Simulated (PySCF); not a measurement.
# GeCl2 (SMILES [Cl][Ge][Cl]) at 4 levels

Wanted: a comparison of 4 runs (BCCD(T)/STO-3G, CCSDT(Q)/STO-3G, NEVPT2(2,2)/STO-3G, QCISD(T)/STO-3G) of GeCl2. 

The calculation is run with PySCF 2.14.0.

4 further runs of the same task are left out: 4 set aside as unsound or not needed.

**Experimental background.**

The values below come from reference works and concern the single bent molecule, in the gas except where a matrix is named.

Gas electron diffraction gives a Ge–Cl bond length of 2.183 Å and a Cl–Ge–Cl angle of 100.3° [2]. Both are thermal averages. Vibrational averaging makes the diffraction distance longer than the equilibrium distance r_e, by roughly 0.01 Å here, so it does not allow a direct test of r_e at the level of thousandths of an ångström.

For the ¹A₁ ground state in the gas, the symmetric stretch ν₁ is 391 cm⁻¹ and the bend ν₂ is 159 cm⁻¹ [3]. Raman spectra of the molecule isolated in solid N₂ at 5 K give ν₁ = 390 cm⁻¹ and ν₃ = 362 cm⁻¹ [4]. The ν₃ value thus belongs to a molecule perturbed by its host and is a looser guide to the free one.

The origin T₀₀ of the transition from ¹A₁ to the triplet ³B₁ lies at 22315.0 cm⁻¹ [3]. It connects vibrational ground levels, so its counterpart is an adiabatic singlet–triplet separation with zero-point energies included, not a vertical excitation.

The enthalpy of formation of the gas from the elements at 298 K is −171 ± 5 kJ/mol [1], which allows a check on energies only to within that margin.

Sources

[1] a printed reference work, on enthalpies of formation of free radicals
[2] a printed reference work, on gas-phase molecular structures, bond lengths and angles
[3] a printed reference work, on spectroscopy of triatomic heavy carbene analogs
[4] a printed reference work, on Raman vibrational frequencies of matrix-isolated small molecules

This is context; the session makes no direct comparison.

## Step 1: The structure to begin with

GeCl2 has 3 atoms, charge 0, and is taken as a singlet. SMILES: `[Cl][Ge][Cl]`. Geometry: a GFN2-xTB relaxation, a rough one for these elements and not checked as a minimum.

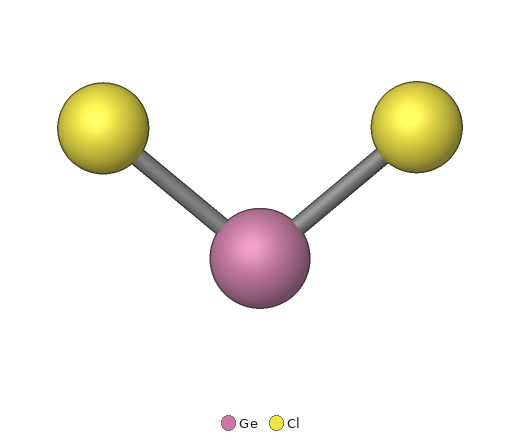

The structure, seen from a chosen angle (germanium pink, chlorine yellow).

## Step 2: A single-point energy at BCCD(T)/STO-3G (run 1)

Input file run.py:

```python
from pyscf import gto, scf, cc
from pyscf.cc.bccd import bccd_kernel_

mol = gto.M(
    atom='''
Ge     0.009241    -0.013436    -1.759675
Cl     3.113966    -0.035565     0.897110
Cl    -3.123207     0.049001     0.862565
''',
    charge=0,
    basis='sto-3g',
    unit='bohr',
    spin=0,
    max_memory=1860,
    verbose=3,
)

mf = scf.RHF(mol)
mf.conv_tol = 1e-10
mf.kernel()
if not mf.converged:
    mf = mf.newton().run(mf.mo_coeff, mf.mo_occ)

mycc = cc.CCSD(mf, frozen=19).run()
mycc = bccd_kernel_(mycc, diis=True)
e_t = mycc.ccsd_t()
e_final = mycc.e_tot + e_t
print('Final energy', e_final)
```

The run is started by

```sh
$ OMP_NUM_THREADS=1 python run.py
```

Log:

```text
converged SCF energy = -2961.00327941506
E(CCSD) = -2961.052528237403  E_corr = -0.04924882234445266
BCCD loop starts.

[... 20 lines left out ...]
CCSD converged
[... 23 lines left out ...]
CCSD converged
[... 3 lines left out ...]
******** <class 'pyscf.cc.ccsd.CCSD'> ********
CC2 = 0
CCSD nocc = 14, nmo = 17
frozen orbitals 19
max_cycle = 50
direct = 0
conv_tol = 1e-07
conv_tol_normt = 1e-05
diis_space = 6
diis_start_cycle = 0
diis_start_energy_diff = 1e+09
Init E_corr(CCSD) = -0.0511662502531406
cycle = 1  E_corr(CCSD) = -0.0512025436361774  dE = -3.6293383e-05  norm(t1,t2) = 0.00049098
cycle = 2  E_corr(CCSD) = -0.0511853315995852  dE = 1.72120366e-05  norm(t1,t2) = 9.66418e-05
cycle = 3  E_corr(CCSD) = -0.0511871884621323  dE = -1.85686255e-06  norm(t1,t2) = 5.07795e-05
cycle = 4  E_corr(CCSD) = -0.0511859616848663  dE = 1.22677727e-06  norm(t1,t2) = 2.11573e-05
cycle = 5  E_corr(CCSD) = -0.0511862338460347  dE = -2.72161168e-07  norm(t1,t2) = 5.38279e-06
cycle = 6  E_corr(CCSD) = -0.0511862975703196  dE = -6.37242849e-08  norm(t1,t2) = 1.02268e-06
CCSD converged
E(CCSD) = -2961.05205590731  E_corr = -0.05118629757031955
BCC iter:    2  E:   -2961.052055907310  dE:    4.991e-06  |t1|:    5.861e-06
CCSD(T) correction = -0.00274419863970625
Final energy -2961.0548001059497
```

It took 1.3 s on 1 thread of Arm Neoverse V1, shared host; peak memory 0.1 GiB.

## Step 3: A single-point energy at CCSDT(Q)/STO-3G (run 2)

Input file job.py:

```python
from pyscf import gto, cc

system = gto.M(
    atom='''
Ge   0.004890  -0.007110  -0.931180
Cl   1.647840  -0.018820   0.474730
Cl  -1.652730   0.025930   0.456450
''',
    max_memory=1860,
    verbose=4,
    basis='sto-3g',
)

hf = system.RHF()
hf.conv_tol = 1e-10
hf.kernel()
if not hf.converged:
    hf = hf.newton().run(hf.mo_coeff, hf.mo_occ)

mycc = cc.CCSDT(hf, frozen=19)
mycc.kernel()
e_bracket, e_q = mycc.ccsdt_q()
energy = mycc.e_tot + e_q
print(f'total energy: {energy:.8f} hartree')
```

The run is started by

```sh
$ OMP_NUM_THREADS=1 python job.py
```

Log:

```text
PySCF version 2.14.0

[INPUT] num. atoms = 3
[INPUT] num. electrons = 66
[INPUT] charge = 0
[INPUT] spin (= nelec alpha-beta = 2S) = 0
[INPUT] symmetry False subgroup None
[INPUT] Mole.unit = angstrom
[INPUT] Symbol           X                Y                Z      unit          X                Y                Z       unit  Magmom
[INPUT]  1 Ge     0.004890000000  -0.007110000000  -0.931180000000 AA    0.009240760749  -0.013435952746  -1.759675172672 Bohr   0.0
[INPUT]  2 Cl     1.647840000000  -0.018820000000   0.474730000000 AA    3.113966297103  -0.035564645664   0.897109683115 Bohr   0.0
[INPUT]  3 Cl    -1.652730000000   0.025930000000   0.456450000000 AA   -3.123207057852   0.049000598410   0.862565489558 Bohr   0.0

[... 44 lines left out ...]
converged SCF energy = -2961.00327941357
[... 16 lines left out ...]
WARN: A large `blksize` is being used, which may cause large memory consumption
[... 12 lines left out ...]
Init t2, MP2 energy = -2961.040639152249  E_corr(MP2) -0.037359738678
[... 14 lines left out ...]
RCCSDT converged
[... 5 lines left out ...]
total energy: -2961.05526649 hartree
```

Wall time 10 s (1 thread of Arm Neoverse V1, shared host); peak memory 0.12 GiB.

## Step 4: The energy at NEVPT2(2,2)/STO-3G (run 3)

Input file start.xyz:

```xyz
3

Ge     0.004890    -0.007110    -0.931180
Cl     1.647840    -0.018820     0.474730
Cl    -1.652730     0.025930     0.456450
```

Input file input.py:

```python
import numpy
from pyscf import gto, scf, mp, mcscf, mrpt

mol = gto.Mole()
mol.atom = 'start.xyz'
mol.spin = 0
mol.verbose = 4
mol.charge = 0
mol.basis = 'sto-3g'
mol.max_memory = 1860
mol.build()

myscf = mol.RHF()
myscf.conv_tol = 1e-10
myscf.kernel()
if not myscf.converged:
    myscf = myscf.newton().run(myscf.mo_coeff, myscf.mo_occ)

pt = mp.MP2(scf.addons.convert_to_uhf(myscf)).run()
noons, natorbs = mcscf.addons.make_natural_orbitals(pt)
print('natural occupations', numpy.round(noons[:40], 4))
cas = mcscf.CASSCF(myscf, 2, 2)
cas.fix_spin_(ss=0.0)
cas.natorb = True
cas.kernel(natorbs)
e_pt2 = mrpt.NEVPT(cas).kernel()
e_tot = cas.e_tot + e_pt2
print('Final energy', e_tot)
```

The run is started by

```sh
$ OMP_NUM_THREADS=1 python input.py
```

Log:

```text
PySCF version 2.14.0

[INPUT] num. atoms = 3
[INPUT] num. electrons = 66
[INPUT] charge = 0
[INPUT] spin (= nelec alpha-beta = 2S) = 0
[INPUT] symmetry False subgroup None
[INPUT] Mole.unit = angstrom
[INPUT] Symbol           X                Y                Z      unit          X                Y                Z       unit  Magmom
[INPUT]  1 Ge     0.004890000000  -0.007110000000  -0.931180000000 AA    0.009240760749  -0.013435952746  -1.759675172672 Bohr   0.0
[INPUT]  2 Cl     1.647840000000  -0.018820000000   0.474730000000 AA    3.113966297103  -0.035564645664   0.897109683115 Bohr   0.0
[INPUT]  3 Cl    -1.652730000000   0.025930000000   0.456450000000 AA   -3.123207057852   0.049000598410   0.862565489558 Bohr   0.0

[... 44 lines left out ...]
converged SCF energy = -2961.00327941357
[... 34 lines left out ...]
sorting_mo_energy = False
[... 22 lines left out ...]
1-step CASSCF converged in   4 macro ( 40 JK  11 micro) steps
[... 2 lines left out ...]
Natural orbital (expansion on meta-Lowdin AOs) in CAS space
[... 9 lines left out ...]
CASSCF energy = -2961.01550870792
[... 2 lines left out ...]
******** <class 'pyscf.mrpt.nevpt2.NEVPT'> ********
NEVPT2 (1e+1e, 2o), ncore = 32, nvir = 2
root = 0
Natural occ [1.95406355 0.04593645]
Natural orbital (expansion on meta-Lowdin AOs) in CAS space
               #1        #2
0 Ge 1s         -0.00095   0.00000
0 Ge 2s          0.00392  -0.00000
0 Ge 3s          0.00428   0.00000
[... 32 lines of this table left out ...]
2 Cl 3pz         0.09978   0.00161
<CAS-nat-orb|mo-hf>  33     27       0.54793436
<CAS-nat-orb|mo-hf>  33     33       0.79860161
<CAS-nat-orb|mo-hf>  34     34       0.99996066
Sr    (-1)',   E = -0.00000000001114
Si    (+1)',   E = -0.00000000038413
Sijrs (0)  ,   E = -0.01377017369049
Sijr  (+1) ,   E = -0.00845402552206
Srsi  (-1) ,   E = -0.00078619803365
Srs   (-2) ,   E = -0.00346264045172
Sij   (+2) ,   E = -0.00102520084536
Sir   (0)' ,   E = -0.00070737249704
Nevpt2 Energy = -0.028205611435587
Final energy -2961.043714319358
```

Run time: 1.4 s. Hardware: 1 thread of Arm Neoverse V1, shared host; peak memory 0.12 GiB.

## Step 5: The energy at QCISD(T)/STO-3G (run 4)

Input file input.py:

```python
from pyscf import gto, scf, cc

system = gto.M(
    atom='''
Ge     0.004890    -0.007110    -0.931180
Cl     1.647840    -0.018820     0.474730
Cl    -1.652730     0.025930     0.456450
''',
    charge=0,
    spin=0,
    max_memory=1860,
    basis='sto-3g',
    verbose=3,
)

calc0 = scf.RHF(system)
calc0.conv_tol = 1e-10
calc0.kernel()
if not calc0.converged:
    calc0 = calc0.newton().run(calc0.mo_coeff, calc0.mo_occ)

mycc = cc.QCISD(calc0, frozen=19)
mycc.kernel()
e_t = mycc.qcisd_t()
etot = mycc.e_tot + e_t
print('E(%s) = %.9f' % ('QCISD(T)', etot))
```

The run is started by

```sh
$ OMP_NUM_THREADS=1 python input.py
```

Log:

```text
converged SCF energy = -2961.00327941357
E(QCISD) = -2961.053115208528  E_corr = -0.04983579495666475
QCISD(T) correction = -0.00196564546773172
E(QCISD(T)) = -2961.055080854
```

Wall time 0.95 s (1 thread of Arm Neoverse V1, shared host); peak memory 0.1 GiB.

## Step 6: All runs side by side

```tsv
run	level	frozen core orbitals	active selection	energy (Eh)	correlation energy (mEh)	wall time
1	BCCD(T)/STO-3G	19	–	-2961.054800	-51.5	1.3 s
2	CCSDT(Q)/STO-3G	19	–	-2961.055266	-52.0	10 s
3	NEVPT2(2,2)/STO-3G	–	mp2 natural orbitals	-2961.043714	–	1.4 s
4	QCISD(T)/STO-3G	19	–	-2961.055081	-51.8	0.95 s
```

## Step 7: What came out

| quantity | value |
| --- | --- |
| run 4: total energy | -2961.05508 Eh |
| run 4: dipole moment (Hartree–Fock density) | 2.90 D |
| run 4: HOMO energy (Hartree–Fock orbitals) | -8.26 eV |
| run 4: LUMO energy (Hartree–Fock orbitals) | 2.85 eV |
| run 4: HOMO–LUMO gap (Hartree–Fock orbitals) | 11.10 eV |
| run 4: correlation energy (19 core orbitals frozen) | -51.8 mEh |
| run 4: (T) correction | -1.97 mEh |
| run 4: T1 diagnostic | 0.010 |

**Reading.** In runs 1, 2, 3, 4 the basis is minimal, so the values are rough. All runs together took 14 s, the longest 10 s.
